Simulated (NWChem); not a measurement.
# doublet [C4H6]+: levels of theory compared

Aim: a comparison of 4 runs (UHF/STO-3G, UHF/3-21G, UB3LYP/6-31G*) of doublet [C4H6]+. 

The calculation is run with NWChem 7.3.0.

**What is known from experiment.**

Free 1,3-butadiene, $\mathrm{C_4H_6}$: reference values for the gas

Q: How long is the central C–C bond?
A: A compiled value for the s-trans conformer is $1.467$ Å [4]. Another compilation gives $1.47$ Å for this $sp^2$–$sp^2$ single bond [3], the same within rounding.

Q: What is the enthalpy of formation?
A: For the ideal gas at $298$ K, one reference work gives $108.8$ kJ/mol [1]. Another gives $112$ kJ/mol for the gas [2], an older figure that lies slightly above newer compilations. A calculation that goes through atomisation must first lower the static atomisation energy by the molecule's zero-point energy, roughly $2.3$ eV.

Q: How much heat does combustion release?
A: The compiled reaction enthalpy is $-2541.5$ kJ/mol for the gas burning to carbon dioxide and liquid water [7]. If the water is instead computed as vapour, the result is less negative by roughly $44$ kJ per mole of water, with three moles formed.

Q: What energy removes the first electron?
A: Compiled adiabatic ionisation energies from photoelectron spectroscopy are $9.06$, $9.07$ and $9.08$ eV, the first of them assigned to the $1b_g$ $\pi$ orbital [5]. They correspond to a cation relaxed to its own geometry, not to a vertical transition.

Q: Does the molecule bind an extra electron?
A: No. The compiled electron affinity is $-0.65$ eV, and the anion is unbound [6]. A bound-state calculation with very diffuse functions may therefore drift towards the neutral molecule plus a free electron.

Sources

[1] a printed reference work, on hydrocarbon photochemistry in outer planet atmospheres
[2] a printed reference work, on standard thermodynamic data of inorganic and organic substances
[3] a printed reference work, on stability and bond lengths of conjugated dienes
[4] a printed reference work, on semiempirical molecular orbital calculations of molecular geometries
[5] a printed reference work, on photoelectron ionization energies of small organic molecules
[6] a printed reference work, on ionization energies and electron affinities of organic molecules
[7] a printed reference work, on combustion and vaporisation enthalpies of simple compounds

This is context; the session makes no direct comparison.

### 1 The structure to begin with

[C4H6]+ has 10 atoms, charge +1, and is taken as a doublet. SMILES of the parent species: `C=CC=C`. The coordinates come from a PBE0-D4/def2-TZVP relaxation. That shape belongs to the parent species and isn't relaxed for this state.

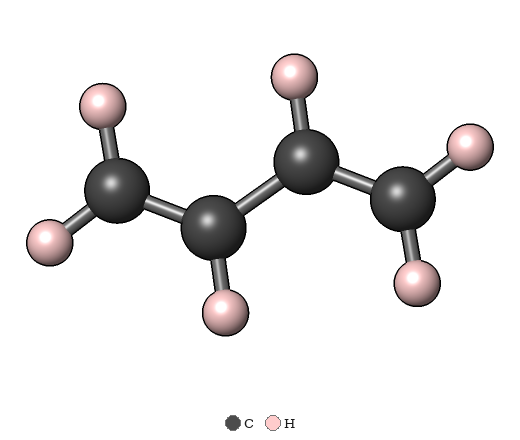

Viewed from a chosen angle; carbon dark grey, hydrogen pink.

### 2 A single-point energy at UHF/STO-3G (run 1)

a.nw reads:

```
start a
memory stack 880 mb heap 220 mb global 1100 mb
charge 1

geometry units bohr noautosym nocenter noautoz
  C   -2.34080375   1.54428419  -2.02465257
  C   -1.04388471   0.85680182   0.02022007
  C    1.07544314  -0.87588806  -0.01927521
  C    2.37217320  -1.56374837   2.02578641
  H   -1.86081331   0.81844038  -3.88187541
  H   -3.91551253   2.84668343  -1.91126900
  H   -1.56998446   1.61609378   1.85722284
  H    1.60173186  -1.63499104  -1.85627797
  H    1.89161585  -0.83828251   3.88319821
  H    3.94688198  -2.86595864   1.91240284
end

basis "ao basis" spherical bse
  * library STO-3G
end

scf
  doublet
  uhf
  thresh 1e-08
  maxiter 80
end

task scf energy
```

Command:

```bash
$ nwchem a.nw > a.out
```

Output:

```text
[...]
  functions       =    26
[...]
  wavefunction    = UHF
[...]
         Total SCF energy =   -152.794422030595
      One electron energy =   -403.943537389518
      Two electron energy =    147.008110287358
 Nuclear repulsion energy =    104.141005071566
                       Sz =      0.5000
                 Sz(Sz+1) =      0.7500
                      S^2 =      0.9116
[...]
```

Wall time 4.2 s (1 thread of Intel Xeon Platinum 8488C (Sapphire Rapids), shared host); peak memory 0.096 GiB.

### 3 A single-point energy at UHF/3-21G (run 2)

c4h6.nw reads:

```
start c4h6
title "C4H6"
memory total 2200 mb
charge 1
geometry units bohr noautosym nocenter noautoz
C  -2.34080375  1.54428419 -2.02465257
C  -1.04388471  0.85680182  0.02022007
C   1.07544314 -0.87588806 -0.01927521
C   2.37217320 -1.56374837  2.02578641
H  -1.86081331  0.81844038 -3.88187541
H  -3.91551253  2.84668343 -1.91126900
H  -1.56998446  1.61609378  1.85722284
H   1.60173186 -1.63499104 -1.85627797
H   1.89161585 -0.83828251  3.88319821
H   3.94688198 -2.86595864  1.91240284
end
basis spherical bse
* library 3-21G
end
scf
doublet
uhf
thresh 1e-08
maxiter 80
print medium
end
task scf
```

Command:

```bash
$ nwchem c4h6.nw > c4h6.out
```

Output:

```text
[...]
  functions       =    48
[...]
  wavefunction    = UHF
[...]
         Total SCF energy =   -153.777196604078
      One electron energy =   -404.729937275596
      Two electron energy =    146.811735599953
 Nuclear repulsion energy =    104.141005071566
                       Sz =      0.5000
                 Sz(Sz+1) =      0.7500
                      S^2 =      0.8707
[...]
```

It took 4.8 s on 1 thread of Intel Xeon Platinum 8488C (Sapphire Rapids), shared host; peak memory 0.094 GiB.

### 4 A single-point energy at UB3LYP/6-31G(d) (spherical functions) (run 3)

geom.nw reads:

```
echo
START geom
TITLE "C4H6 B3LYP"
memory total 2200 mb
charge 1

GEOMETRY units angstroms noautosym nocenter noautoz
   C    -1.238700    0.817200   -1.071400
   C    -0.552400    0.453400    0.010700
   C     0.569100   -0.463500   -0.010200
   C     1.255300   -0.827500    1.072000
   H    -0.984700    0.433100   -2.054200
   H    -2.072000    1.506400   -1.011400
   H    -0.830800    0.855200    0.982800
   H     0.847600   -0.865200   -0.982300
   H     1.001000   -0.443600    2.054900
   H     2.088600   -1.516600    1.012000
END

BASIS spherical bse
   C library 6-31G*
   H library 6-31G*
END

DFT
   xc b3lyp
   mult 2
   grid xfine
   convergence energy 1e-08
   iterations 100
   mulliken
   print medium
END

TASK dft energy
```

Command:

```bash
$ nwchem geom.nw > geom.out
```

Output:

```text
[...]
          Wavefunction type:  spin polarized.
          No. of atoms     :    10
          No. of electrons :    29
[...]
          Charge           :     1
          Spin multiplicity:     2
[...]
          AO basis - number of functions:    68
[...]
              XC Information
              --------------
                         B3LYP Method XC Potential
                     Hartree-Fock (Exact) Exchange  0.200
                        Slater Exchange Functional  0.800 local
                    Becke 1988 Exchange Functional  0.720 non-local
              Lee-Yang-Parr Correlation Functional  0.810
                  VWN I RPA Correlation Functional  0.190 local
[...]
 d= 0,ls=0.0,diis     1   -155.6132100885 -2.60D+02  6.16D-03  1.27D-01     5.1
[...]
 d= 0,ls=0.0,diis    11   -155.6704604232 -6.10D-09  5.12D-07  9.31D-10    63.7
[...]
         Total DFT energy =     -155.670460423216
      One electron energy =     -406.727117589865
           Coulomb energy =      170.545295436186
    Exchange-Corr. energy =      -23.629650841321
 Nuclear repulsion energy =      104.141012571784
[...]
      Total Density - Mulliken Population Analysis
     ---------------------------------------------
    Atom       Charge   Shell Charges
 -----------   ------   -------------------------------------------------------
    1 C    6     6.22   2.00  0.73  2.01  0.63  0.83  0.03
    2 C    6     6.03   2.00  0.71  2.05  0.49  0.74  0.04
    3 C    6     6.03   2.00  0.71  2.05  0.49  0.74  0.04
    4 C    6     6.22   2.00  0.73  2.01  0.63  0.83  0.03
    5 H    1     0.75   0.52  0.23
    6 H    1     0.74   0.52  0.22
    7 H    1     0.76   0.52  0.24
    8 H    1     0.76   0.52  0.24
    9 H    1     0.75   0.52  0.23
   10 H    1     0.74   0.52  0.22
[...]
      <S2> =      0.7661 (Exact =     0.7500)
[...]
```

Run time: 65 s. Hardware: 1 thread of Intel Xeon Platinum 8488C (Sapphire Rapids), shared host; peak memory 0.14 GiB.

### 5 The energy at UB3LYP/6-31G(d) (Cartesian functions) (run 4)

c4h6.nw reads:

```
start c4h6
memory total 2200 mb
charge 1

geometry units angstroms noautosym nocenter noautoz
  C    -1.238700    0.817200   -1.071400
  C    -0.552400    0.453400    0.010700
  C     0.569100   -0.463500   -0.010200
  C     1.255300   -0.827500    1.072000
  H    -0.984700    0.433100   -2.054200
  H    -2.072000    1.506400   -1.011400
  H    -0.830800    0.855200    0.982800
  H     0.847600   -0.865200   -0.982300
  H     1.001000   -0.443600    2.054900
  H     2.088600   -1.516600    1.012000
end

basis "ao basis"
  * library 6-31G*
end

dft
  xc b3lyp
  mult 2
  grid xfine
  convergence energy 1e-08
  iterations 100
  mulliken
end

task dft
```

Command:

```bash
$ nwchem c4h6.nw > c4h6.out
```

Output:

```text
[...]
          Wavefunction type:  spin polarized.
          No. of atoms     :    10
          No. of electrons :    29
[...]
          Charge           :     1
          Spin multiplicity:     2
[...]
          AO basis - number of functions:    72
[...]
              XC Information
              --------------
                         B3LYP Method XC Potential
                     Hartree-Fock (Exact) Exchange  0.200
                        Slater Exchange Functional  0.800 local
                    Becke 1988 Exchange Functional  0.720 non-local
              Lee-Yang-Parr Correlation Functional  0.810
                  VWN I RPA Correlation Functional  0.190 local
[...]
 d= 0,ls=0.0,diis     1   -155.6127946788 -2.60D+02  6.20D-03  1.85D-01     6.6
[...]
 d= 0,ls=0.0,diis     8   -155.6736955762 -8.34D-09  6.79D-06  4.61D-07    48.4
[...]
         Total DFT energy =     -155.673695576196
      One electron energy =     -406.698889644289
           Coulomb energy =      170.478604197161
    Exchange-Corr. energy =      -23.594422700852
 Nuclear repulsion energy =      104.141012571784
[...]
      Total Density - Mulliken Population Analysis
     ---------------------------------------------
    Atom       Charge   Shell Charges
 -----------   ------   -------------------------------------------------------
    1 C    6     6.22   1.99  0.74  2.01  0.64  0.82  0.02
    2 C    6     6.03   1.99  0.73  2.05  0.51  0.74  0.01
    3 C    6     6.03   1.99  0.73  2.05  0.51  0.74  0.01
    4 C    6     6.22   1.99  0.74  2.01  0.64  0.82  0.02
    5 H    1     0.75   0.52  0.23
    6 H    1     0.73   0.52  0.22
    7 H    1     0.76   0.52  0.24
    8 H    1     0.76   0.52  0.24
    9 H    1     0.75   0.52  0.23
   10 H    1     0.73   0.52  0.22
[...]
      <S2> =      0.7660 (Exact =     0.7500)
[...]
```

It took 50 s on 1 thread of Intel Xeon Platinum 8488C (Sapphire Rapids), shared host; peak memory 0.14 GiB.

### 6 The series

| run | level | iteration cap | module | energy (Eh) | HOMO energy (eV) | LUMO energy (eV) | ⟨S²⟩ | wall time |
| --- | --- | --- | --- | --- | --- | --- | --- | --- |
| 1 | UHF/STO-3G | 80 | scf | -152.794422 | -16.54 | -5.24 | 0.912 | 4.2 s |
| 2 | UHF/3-21G | 80 | scf | -153.777197 | -16.79 | -6.71 | 0.871 | 4.8 s |
| 3 | UB3LYP/6-31G* (spherical functions) | 100 | dft | -155.670460 | -13.75 | -11.06 | 0.766 | 65 s |
| 4 | UB3LYP/6-31G* (Cartesian functions) | 100 | dft | -155.673696 | -13.75 | -11.07 | 0.766 | 50 s |

### 7 Results

```
                                 quantity          value
                      run 4: total energy  -155.67370 Eh
run 4: HOMO energy (highest over α and β)      -13.75 eV
 run 4: LUMO energy (lowest over α and β)      -11.07 eV
                              run 4: ⟨S²⟩          0.766
```

In run 1 the basis is minimal, so the values are rough. Spin contamination of the reference: run 1 ⟨S²⟩ = 0.91, run 2 ⟨S²⟩ = 0.87. All runs together took 2.1 min, the longest 65 s.
